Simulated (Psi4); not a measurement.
**BrF (bromine fluoride): CAM-B3LYP/cc-pVQZ (sweep point 6)**

Aim: the vertical electron affinity of BrF (bromine fluoride) at CAM-B3LYP/cc-pVQZ (sweep point 6), from 2 runs. The job is set up through a Python script.

The results are computed with Psi4 1.11.

**Experimental background.**

All values here are compiled ones for gaseous BrF, better suited to checking a calculation broadly than to fine tests.

The bond length is given as 1.76 Å, mainly from molecular spectroscopy [4], and as 1.7556 Å [5]. The second is an older value, slightly below the usual equilibrium length of 1.76 Å, so its last two digits should carry little weight.

The bond dissociation energy is 59.4 kcal/mol at 298 K [9]. The same figure recurs elsewhere [10][11] and counts once; it is old, and some later compilations give more. A static calculation without spin-orbit coupling should come out roughly 4 kcal/mol higher, mostly because of the splitting in atomic bromine. Zero-point energy, about 1 kcal/mol, is nearly cancelled by the thermal correction to 298 K.

The formation enthalpy is −58.6 kJ/mol at 298.15 K [1], −12.1 ± 0.4 kcal/mol (about −51 kJ/mol) at 0 K [3], and −93.8 kJ/mol in another compilation [2]. The first two agree once the heat content of the elements, chiefly condensed bromine, is allowed for. Combined with the enthalpies of the gaseous atoms, −58.6 kJ/mol also reproduces the dissociation energy above, whereas −93.8 kJ/mol would require a bond stronger by some 35 kJ/mol and is doubtful.

The dipole moment is listed as 1.42 D [6] and 1.29 D [7]. The lower figure is an old microwave value, and later measurements support the higher.

The ⁷⁹Br quadrupole coupling is 1089.0 MHz in magnitude [8], an old value that tests the size of the computed field gradient but not its sign.

Sources

[1] a printed reference work, on standard electrode potentials and thermochemical data tables
[2] a printed reference work, on standard thermodynamic properties of inorganic substances
[3] a printed reference work, on enthalpies of formation of small gas molecules
[4] a printed reference work, on bond energies and bond lengths of simple molecules
[5] a printed reference work, on bond force constants and lengths of diatomic molecules
[6] a printed reference work, on molecular shape, bond polarity and dipole moments
[7] a printed reference work, on preparation and properties of halogen fluorides
[8] a printed reference work, on nuclear quadrupole coupling in diatomic halides
[9] a printed reference work, on bond dissociation energies of gaseous molecules
[10] a printed reference work, on lone pairs, electronegativity and diatomic bond energies
[11] a printed reference work, on thermodynamic properties of gaseous interhalogen compounds

The runs below aren't set against these values.

## Step 1: The structure to begin with

BrF: 2 atoms, total charge 0, spin state singlet. SMILES: `FBr`. Geometry: relaxed at PBE0-D4/def2-TZVP.

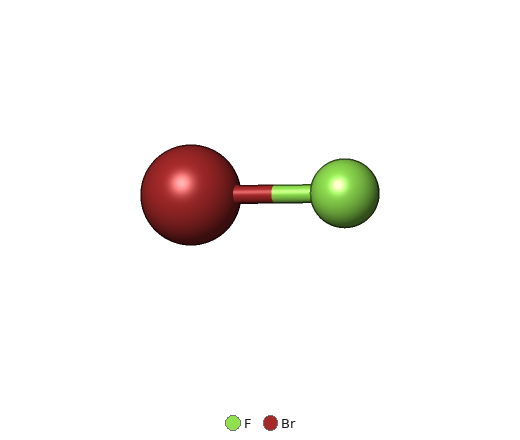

Viewed from a chosen angle; fluorine green, bromine red.

## Step 2: A single-point energy at CAM-B3LYP/cc-pVQZ (sweep point 6)

job.py

```python
import psi4

psi4.set_memory('1600 MB')
psi4.set_num_threads(1)
psi4.set_output_file('psi4.out', False)

geom = psi4.geometry("""
0 1
F      0.000000     0.000000     0.023210
Br     0.000000     0.000000     1.776730
symmetry c1
""")

psi4.set_options({
    'basis': 'cc-pVQZ',
    'reference': 'rks',
    'puream': True,
    'scf_type': 'pk',
    'dft_radial_points': 99,
    'dft_spherical_points': 590,
})

energy_value, wavefunction = psi4.energy("cam-b3lyp", return_wfn=True)
print('E =', round(energy_value, 9))
```

On the command line:

```sh
$ python job.py
```

psi4.out, cut to the lines that bear on the results:

```text
[...]
  Running in c1 symmetry.
[...]
  Nuclear repulsion =   95.060690132447888
[...]
  Multiplicity = 1
[...]
  Nalpha       = 22
  Nbeta        = 22
[...]
    Number of basis functions: 123
[...]
   @RKS iter   1: -2673.88857999502397   -1.45045e+00   1.14489e-02 ADIIS/DIIS
[...]
   @RKS iter   8: -2674.13776444619043   -4.24006e-08   4.53098e-07 DIIS
[...]
    Orbital Energies [Eh]
    ---------------------
    Doubly Occupied:
       1A   -483.007107     2A    -62.643241     3A    -56.464379
       4A    -56.457167     5A    -56.457167     6A    -24.784015
       7A     -8.841329     8A     -6.679157     9A     -6.656461
      10A     -6.656461    11A     -2.794636    12A     -2.788227
      13A     -2.788227    14A     -2.770265    15A     -2.770265
      16A     -1.295437    17A     -0.878661    18A     -0.576964
      19A     -0.542626    20A     -0.542626    21A     -0.377843
      22A     -0.377843
[...]
  @RKS Final Energy: -2674.13776444619043
   => Energetics <=
    Nuclear Repulsion Energy =             95.0606901324478883
    One-Electron Energy =               -3909.3779404819542833
    Two-Electron Energy =                1219.4874890844482707
    DFT Exchange-Correlation Energy =     -79.3080031811322499
    Empirical Dispersion Energy =           0.0000000000000000
    VV10 Nonlocal Energy =                  0.0000000000000000
    Total Energy =                      -2674.1377644461908858
[...]
 Multipole Moments:
 ------------------------------------------------------------------------------------
     Multipole            Electronic (a.u.)      Nuclear  (a.u.)        Total (a.u.)
 ------------------------------------------------------------------------------------
 L = 1.  Multiply by 2.5417464519 to convert [e a0] to [Debye]
 Dipole X            :          0.0000000            0.0000000            0.0000000
 Dipole Y            :          0.0000000            0.0000000            0.0000000
 Dipole Z            :          2.0859930           -1.5337389            0.5522541
 Magnitude           :                                                    0.5522541
[...]
```

Standard output:

```text
E = -2674.137764446
```

Wall time 86 s (1 thread of Intel Xeon at 2.70GHz, shared host); peak memory 1.8 GiB.

## Step 3: The doublet anion, same level

calc.py

```python
import psi4

psi4.set_memory('1600 MB')
psi4.set_num_threads(1)
psi4.set_output_file('psi4.out', False)

geom = psi4.geometry("""
-1 2
F      0.000000     0.000000     0.023210
Br     0.000000     0.000000     1.776730
units angstrom
symmetry c1
""")

psi4.set_options({
    'basis': 'cc-pVQZ',
    'reference': 'uks',
    'puream': True,
    'scf_type': 'pk',
    'dft_radial_points': 99,
    'dft_spherical_points': 590,
    'maxiter': 100,
})

result = psi4.energy("cam-b3lyp")
print('E =', round(result, 9))
```

On the command line:

```sh
$ python calc.py
```

psi4.out, cut to the lines that bear on the results:

```text
[...]
  Running in c1 symmetry.
[...]
  Nuclear repulsion =   95.060690132447888
[...]
  Multiplicity = 2
[...]
  Nalpha       = 23
  Nbeta        = 22
[...]
    Number of basis functions: 123
[...]
   @UKS iter   1: -2673.76522705272646   -1.32709e+00   1.27021e-02 ADIIS/DIIS
[...]
   @UKS iter   9: -2674.16837793088780   -4.70050e-08   3.19154e-07 DIIS
[...]
   @S^2 Observed:                7.529934212E-01
[...]
    Orbital Energies [Eh]
    ---------------------
    Alpha Occupied:
       1A   -482.680436     2A    -62.317476     3A    -56.137133
       4A    -56.132316     5A    -56.132316     6A    -24.449142
       7A     -8.517924     8A     -6.350502     9A     -6.336194
      10A     -6.336194    11A     -2.467117    12A     -2.462793
      13A     -2.462793    14A     -2.452061    15A     -2.452061
      16A     -0.995104    17A     -0.587475    18A     -0.306977
      19A     -0.247065    20A     -0.247065    21A     -0.092419
      22A     -0.092419    23A      0.016933
    Alpha Virtual:
      24A      0.380105    25A      0.380105    26A      0.397948
[...]
  @UKS Final Energy: -2674.16837793088780
   => Energetics <=
    Nuclear Repulsion Energy =             95.0606901324478883
    One-Electron Energy =               -3923.3116589920978186
    Two-Electron Energy =                1233.5946842003734218
    DFT Exchange-Correlation Energy =     -79.5120932716115050
    Empirical Dispersion Energy =           0.0000000000000000
    VV10 Nonlocal Energy =                  0.0000000000000000
    Total Energy =                      -2674.1683779308882549
[...]
 Multipole Moments:
 ------------------------------------------------------------------------------------
     Multipole            Electronic (a.u.)      Nuclear  (a.u.)        Total (a.u.)
 ------------------------------------------------------------------------------------
 L = 1.  Multiply by 2.5417464519 to convert [e a0] to [Debye]
 Dipole X            :         -0.0000000            0.0000000           -0.0000000
 Dipole Y            :          0.0000000            0.0000000            0.0000000
 Dipole Z            :          1.7836878           -1.5337389            0.2499489
 Magnitude           :                                                    0.2499489
[...]
```

On the terminal:

```text
E = -2674.168377931
```

Wall time 96 s (1 thread of Intel Xeon at 2.70GHz, shared host); peak memory 1.8 GiB.

## Step 4: What came out

Level: CAM-B3LYP/cc-pVQZ (sweep point 6).

```
                                         quantity           value
                        singlet BrF: total energy  -2674.13776 Eh
                       singlet BrF: dipole moment          1.40 D
                         singlet BrF: HOMO energy       -10.28 eV
                         singlet BrF: LUMO energy        -2.18 eV
                       singlet BrF: HOMO–LUMO gap         8.10 eV
                      doublet anion: total energy  -2674.16838 Eh
doublet anion: HOMO energy (highest over α and β)         0.46 eV
 doublet anion: LUMO energy (lowest over α and β)         6.11 eV
                              doublet anion: ⟨S²⟩           0.753
vertical electron affinity (to the doublet anion)        0.833 eV
```

At fixed nuclei the extra electron is bound by 0.83 eV (19.2 kcal/mol). The basis has no diffuse functions, so the error can be as large as this value. The HOMO (doublet anion) lies at positive energy, 0.46 eV; only total energies tell whether the electron is bound.
